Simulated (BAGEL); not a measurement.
**SiF4 (silicon tetrafluoride), step by step**

We compute a single-point energy (HF/def2-SV(P)), then the energy (NEVPT2(2,2)/def2-SV(P)), then the energy (CASPT2(2,2)/def2-SV(P)) of SiF4 (silicon tetrafluoride). 

The calculation is run with BAGEL 1.2.2.

1 further run of the same task is left out (set aside as unsound or not needed).

**What is known from experiment.**

The values below come from reference works and describe gaseous, tetrahedral SiF₄. The standard enthalpy of formation from the elements is −1615.0 ± 0.8 kJ/mol [1], and a second compilation gives −1614.95 ± 0.85 kJ/mol at 298.15 K [3], which is the same figure before rounding. An older value of −370 kcal/mol at 298.15 K [2] is less negative by some 16 kcal/mol, far outside those uncertainties, and is best set aside. For the Si–F bond length, 155.5 pm [7] stands beside an average of 1.561 ± 0.003 Å [8]. The usual value is close to 1.55 Å, which favours the shorter length and makes the longer one doubtful at the level of its stated uncertainty. The symmetric stretch ν₁ (A₁) is put at 800.8 cm⁻¹ [5] and 800 cm⁻¹ [6], and the antisymmetric stretch ν₃ (F₂) at 1029.6 [5], 1031 [4] and 1031.8 cm⁻¹ [6]. Of the bends, ν₂ (E) is given as 264.2 [5] and 268 cm⁻¹ [6], and ν₄ (F₂) as 388.7 [5], 389.4 [6] and 391 cm⁻¹ [4]. The widest disagreement among these frequencies is thus the 4 cm⁻¹ in ν₂, a mode that is forbidden in the infrared.

Photoelectron spectroscopy of the gas gives a Si 2p binding energy of 111.5 eV [9]. In soft X-ray absorption, Rydberg series converge to limits at 110.8 and 111.4 eV [11]; their separation of 0.6 eV matches the familiar spin–orbit splitting of Si 2p, so that they probably mark the 2p₃/₂ and 2p₁/₂ thresholds. Whether the photoelectron value is read as the 2p₃/₂ line or as the statistically weighted mean of the doublet, it lies about half an electronvolt or more above the corresponding energy from the series limits. It is the better guide to the absolute energy, because a series limit depends on the assignment and extrapolation of the series, whereas the splitting is less affected. The average dipole polarizability of the ground state is 5.45 × 10⁻²⁴ cm³ [10]. This is well above the purely electronic polarizability, roughly 3.3 × 10⁻²⁴ cm³, and the excess probably reflects the vibrational contribution of the strongly polar F₂ modes. A calculation with fixed nuclei omits that contribution and would fall far below the tabulated value.

Sources

[1] a printed reference work, on standard thermodynamic data of inorganic substances
[2] a printed reference work, on heats and free energies of formation of inorganic compounds
[3] a printed reference work, on standard thermochemical values of elements and compounds
[4] a printed reference work, on vibrational frequencies and rotational constants of small molecules
[5] a printed reference work, on vibrational frequencies of tetrahedral halogeno compounds
[6] a printed reference work, on vibrational frequencies of small polyatomic molecules
[7] a printed reference work, on bonding and geometry of period 3 fluorides
[8] a printed reference work, on bond lengths and angles of inorganic molecules
[9] a printed reference work, on core-level binding energies from photoelectron spectroscopy
[10] a printed reference work, on average electric dipole polarizabilities of molecules
[11] a printed reference work, on synchrotron absorption and photoionization spectroscopy of molecules

This is context; the session makes no direct comparison.

### Step 1. The system as given

SiF4 has 5 atoms, charge 0, and is taken as a singlet. As SMILES, `F[Si](F)(F)F`. One bond was lengthened or shortened from a relaxed shape.

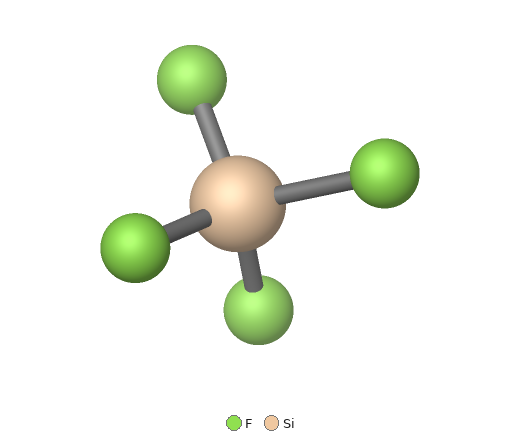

Viewed from a chosen angle; fluorine green, silicon light orange.

### Step 2. A single-point energy at HF/def2-SV(P) (density fitting with svp-jkfit) (run 1)

File calc.json:

```json
{ "bagel": [

{
  "title": "molecule",
  "basis": "def2-sv_p_.json",
  "df_basis": "svp-jkfit",
  "angstrom": true,
  "geometry": [
    { "atom": "F", "xyz": [       0.300236,      -0.963561,       1.311203 ] },
    { "atom": "Si", "xyz": [       0.157036,      -0.171631,      -0.027257 ] },
    { "atom": "F", "xyz": [      -1.047100,       1.144420,       0.181750 ] },
    { "atom": "F", "xyz": [      -0.320194,      -1.139441,      -1.156297 ] },
    { "atom": "F", "xyz": [       1.538166,       0.443689,      -0.418427 ] }
  ]
},

{
  "title": "hf"
},

{
  "title": "print",
  "file": "orbitals.molden",
  "orbitals": true
}

]}
```

The basis set def2-SV(P) is read from a file made from the Basis Set Exchange's data (not shown).

Run with:

```sh
BAGEL_NUM_THREADS=1 BAGEL calc.json > calc.out
```

Standard output:

```text
* using 1 threads per process

  ===============================================================
  ===============================================================

  *** Geometry ***

  { "atom" : "F", "xyz" : [      0.567364,     -1.820866,      2.477815 ] },
  { "atom" : "Si", "xyz" : [      0.296755,     -0.324336,     -0.051508 ] },
  { "atom" : "F", "xyz" : [     -1.978732,      2.162640,      0.343458 ] },
  { "atom" : "F", "xyz" : [     -0.605079,     -2.153231,     -2.185085 ] },
  { "atom" : "F", "xyz" : [      2.906712,      0.838451,     -0.790712 ] },

  Number of auxiliary basis functions:      436

  Since a DF basis is specified, we compute 2- and 3-index integrals:
    o Being stored without compression. Storage requirement is 0.019 GB

  Number of basis functions:       74
  Number of electrons      :       50

    * METHOD: MOLECULE                             0.15

  *** RHF ***

  === Nuclear Repulsion ===
   262.4692078285

      * DIIS with orbital gradients will be used.

  === RHF iteration (def2-sv_p_.json) ===
      0       -686.16409983          0.02873817           0.04
      1       -686.37262295          0.01820923           0.04
      2       -686.49915105          0.00075862           0.04
      3       -686.49947118          0.00031022           0.04
      4       -686.49952408          0.00008831           0.04
      5       -686.49952935          0.00002366           0.04
      6       -686.49953004          0.00000696           0.04
      7       -686.49953010          0.00000071           0.04
      8       -686.49953010          0.00000016           0.04
      9       -686.49953010          0.00000005           0.04
     10       -686.49953010          0.00000002           0.04
     11       -686.49953010          0.00000001           0.04
    * SCF iteration converged.

    * Permanent dipole moment:
           (   -0.263370,     0.287853,     0.045712) a.u.

    * METHOD: HF                                   0.56

    * METHOD: PRINT                                0.01

  ===============================================================
```

Wall time 0.84 s (1 thread of Arm Neoverse V1, shared host); peak memory 0.18 GiB.

### Step 3. The energy at NEVPT2(2,2)/def2-SV(P) (density fitting with svp-jkfit) (run 2)

File job.json:

```json
{ "bagel": [

{
  "title": "molecule",
  "basis": "def2-sv_p_.json",
  "df_basis": "svp-jkfit",
  "angstrom": true,
  "geometry": [
    { "atom": "F", "xyz": [    0.300236,   -0.963561,    1.311203 ] },
    { "atom": "Si", "xyz": [    0.157036,   -0.171631,   -0.027257 ] },
    { "atom": "F", "xyz": [   -1.047100,    1.144420,    0.181750 ] },
    { "atom": "F", "xyz": [   -0.320194,   -1.139441,   -1.156297 ] },
    { "atom": "F", "xyz": [    1.538166,    0.443689,   -0.418427 ] }
  ]
},
{ "title": "hf" },
{ "title": "casscf", "nstate": 1, "nact": 2, "nclosed": 24, "active": [23, 29], "maxiter": 200, "natocc": true },
{ "title": "nevpt2", "nstate": 1, "nact": 2, "nclosed": 24, "active": [23, 29], "maxiter": 200, "natocc": true, "ncore": 9 },
{ "title": "print", "file": "orbitals.molden", "orbitals": true }

]}
```

The basis set def2-SV(P) is read from a file made from the Basis Set Exchange's data (not shown).

Run with:

```sh
BAGEL_NUM_THREADS=1 BAGEL job.json > job.out
```

Standard output:

```text
* using 1 threads per process

  ===============================================================
  ===============================================================

  *** Geometry ***

  { "atom" : "F", "xyz" : [      0.567364,     -1.820866,      2.477815 ] },
  { "atom" : "Si", "xyz" : [      0.296755,     -0.324336,     -0.051508 ] },
  { "atom" : "F", "xyz" : [     -1.978732,      2.162640,      0.343458 ] },
  { "atom" : "F", "xyz" : [     -0.605079,     -2.153231,     -2.185085 ] },
  { "atom" : "F", "xyz" : [      2.906712,      0.838451,     -0.790712 ] },

  Number of auxiliary basis functions:      436

  Since a DF basis is specified, we compute 2- and 3-index integrals:
    o Being stored without compression. Storage requirement is 0.019 GB

[... 18 lines left out ...]
    * SCF iteration converged.
[... 1 line left out ...]
    * Permanent dipole moment:
[... 27 lines left out ...]
    * Second-order optimization converged. *
[... 1 line left out ...]
     guess   0:   closed 1.                   open ..

  === FCI iteration ===

      0  0      -686.49898185     1.05e-01      0.00
      1  0      -686.52171400     6.27e-03      0.00
      2  0 *    -686.52185242     1.38e-15      0.00

     * ci vector, state   0, <S^2> = 0.0000
       2.     0.9940871800
       .2    -0.1085848912

    * METHOD: CASSCF                               4.44

    * freezing 9 orbitals

  === DF-NEVPT2 calculation ===

    * 3-index integral transformation done
    * assembly done

      NEVPT2 correlation energy:   -0.8065059715      0.14

          (+0)     -0.7019157182
          (+0)'    -0.0501301765
          (+1)     -0.0152860525
          (+1)'    -0.0000000000
          (+2)     -0.0005798135
          (-1)     -0.0338263973
          (-1)'     0.0000000000
          (-2)     -0.0047678134

      NEVPT2 total energy:       -687.3283583884

    * METHOD: NEVPT2                               0.22

    * METHOD: PRINT                                0.01

  ===============================================================
```

Wall time 5.7 s (1 thread of Arm Neoverse V1, shared host); peak memory 0.18 GiB.

### Step 4. A single-point energy at CASPT2(2,2)/def2-SV(P) (density fitting with svp-jkfit) (run 3)

File job.json:

```json
{ "bagel" : [

{
  "title" : "molecule",
  "basis" : "def2-sv_p_.json",
  "df_basis" : "svp-jkfit",
  "angstrom" : true,
  "geometry" : [
    { "atom" : "F", "xyz" : [       0.300236,      -0.963561,       1.311203 ] },
    { "atom" : "Si", "xyz" : [       0.157036,      -0.171631,      -0.027257 ] },
    { "atom" : "F", "xyz" : [      -1.047100,       1.144420,       0.181750 ] },
    { "atom" : "F", "xyz" : [      -0.320194,      -1.139441,      -1.156297 ] },
    { "atom" : "F", "xyz" : [       1.538166,       0.443689,      -0.418427 ] }
  ]
},

{ "title" : "hf" },

{ "title" : "casscf", "nstate" : 1, "nact" : 2, "nclosed" : 24, "active" : [23, 29], "maxiter" : 200, "natocc" : true },

{ "title" : "print", "file" : "orbitals.molden", "orbitals" : true },

{ "title" : "smith", "method" : "caspt2", "ms" : true, "xms" : true, "sssr" : true, "shift" : 0.2, "shift_imag" : true, "ncore" : 9 }

]}
```

The basis set def2-SV(P) is read from a file made from the Basis Set Exchange's data (not shown).

Run with:

```sh
BAGEL_NUM_THREADS=1 BAGEL job.json > job.out
```

Standard output:

```text
* using 1 threads per process

  ===============================================================
  ===============================================================

  *** Geometry ***

  { "atom" : "F", "xyz" : [      0.567364,     -1.820866,      2.477815 ] },
  { "atom" : "Si", "xyz" : [      0.296755,     -0.324336,     -0.051508 ] },
  { "atom" : "F", "xyz" : [     -1.978732,      2.162640,      0.343458 ] },
  { "atom" : "F", "xyz" : [     -0.605079,     -2.153231,     -2.185085 ] },
  { "atom" : "F", "xyz" : [      2.906712,      0.838451,     -0.790712 ] },

  Number of auxiliary basis functions:      436

  Since a DF basis is specified, we compute 2- and 3-index integrals:
    o Being stored without compression. Storage requirement is 0.019 GB

[... 18 lines left out ...]
    * SCF iteration converged.
[... 1 line left out ...]
    * Permanent dipole moment:
[... 27 lines left out ...]
    * Second-order optimization converged. *
[... 9 lines left out ...]
     * ci vector, state   0, <S^2> = 0.0000
[... 16 lines left out ...]
    * Zeroth order energy : state  0       -1.5704086891
[... 4 lines left out ...]
       #      aibj      arbs      arbi      airj      risj      airs      arst      rist         Etot      error   time
[... 10 lines left out ...]
      ------------------------------------------------------------------------------------------------------------------

    * CASPT2 energy : state  0     -687.3304753604
        w/o shift correction       -687.3287352370
        reference weight              0.8513603935

    * METHOD: SMITH                                0.67

  ===============================================================
```

Wall time 6 s (1 thread of Arm Neoverse V1, shared host); peak memory 0.18 GiB.

### Step 5. What came out

| quantity | value |
| --- | --- |
| run 1, HF/def2-SV(P): total energy | -686.49953 Eh |
| run 1, HF/def2-SV(P): dipole moment | 1.00 D |
| run 1, HF/def2-SV(P): HOMO energy | -17.64 eV |
| run 1, HF/def2-SV(P): LUMO energy | 3.60 eV |
| run 1, HF/def2-SV(P): HOMO–LUMO gap | 21.24 eV |
| run 2, NEVPT2(2,2)/def2-SV(P): total energy | -687.32836 Eh |
| run 3, CASPT2(2,2)/def2-SV(P): total energy | -687.33048 Eh |
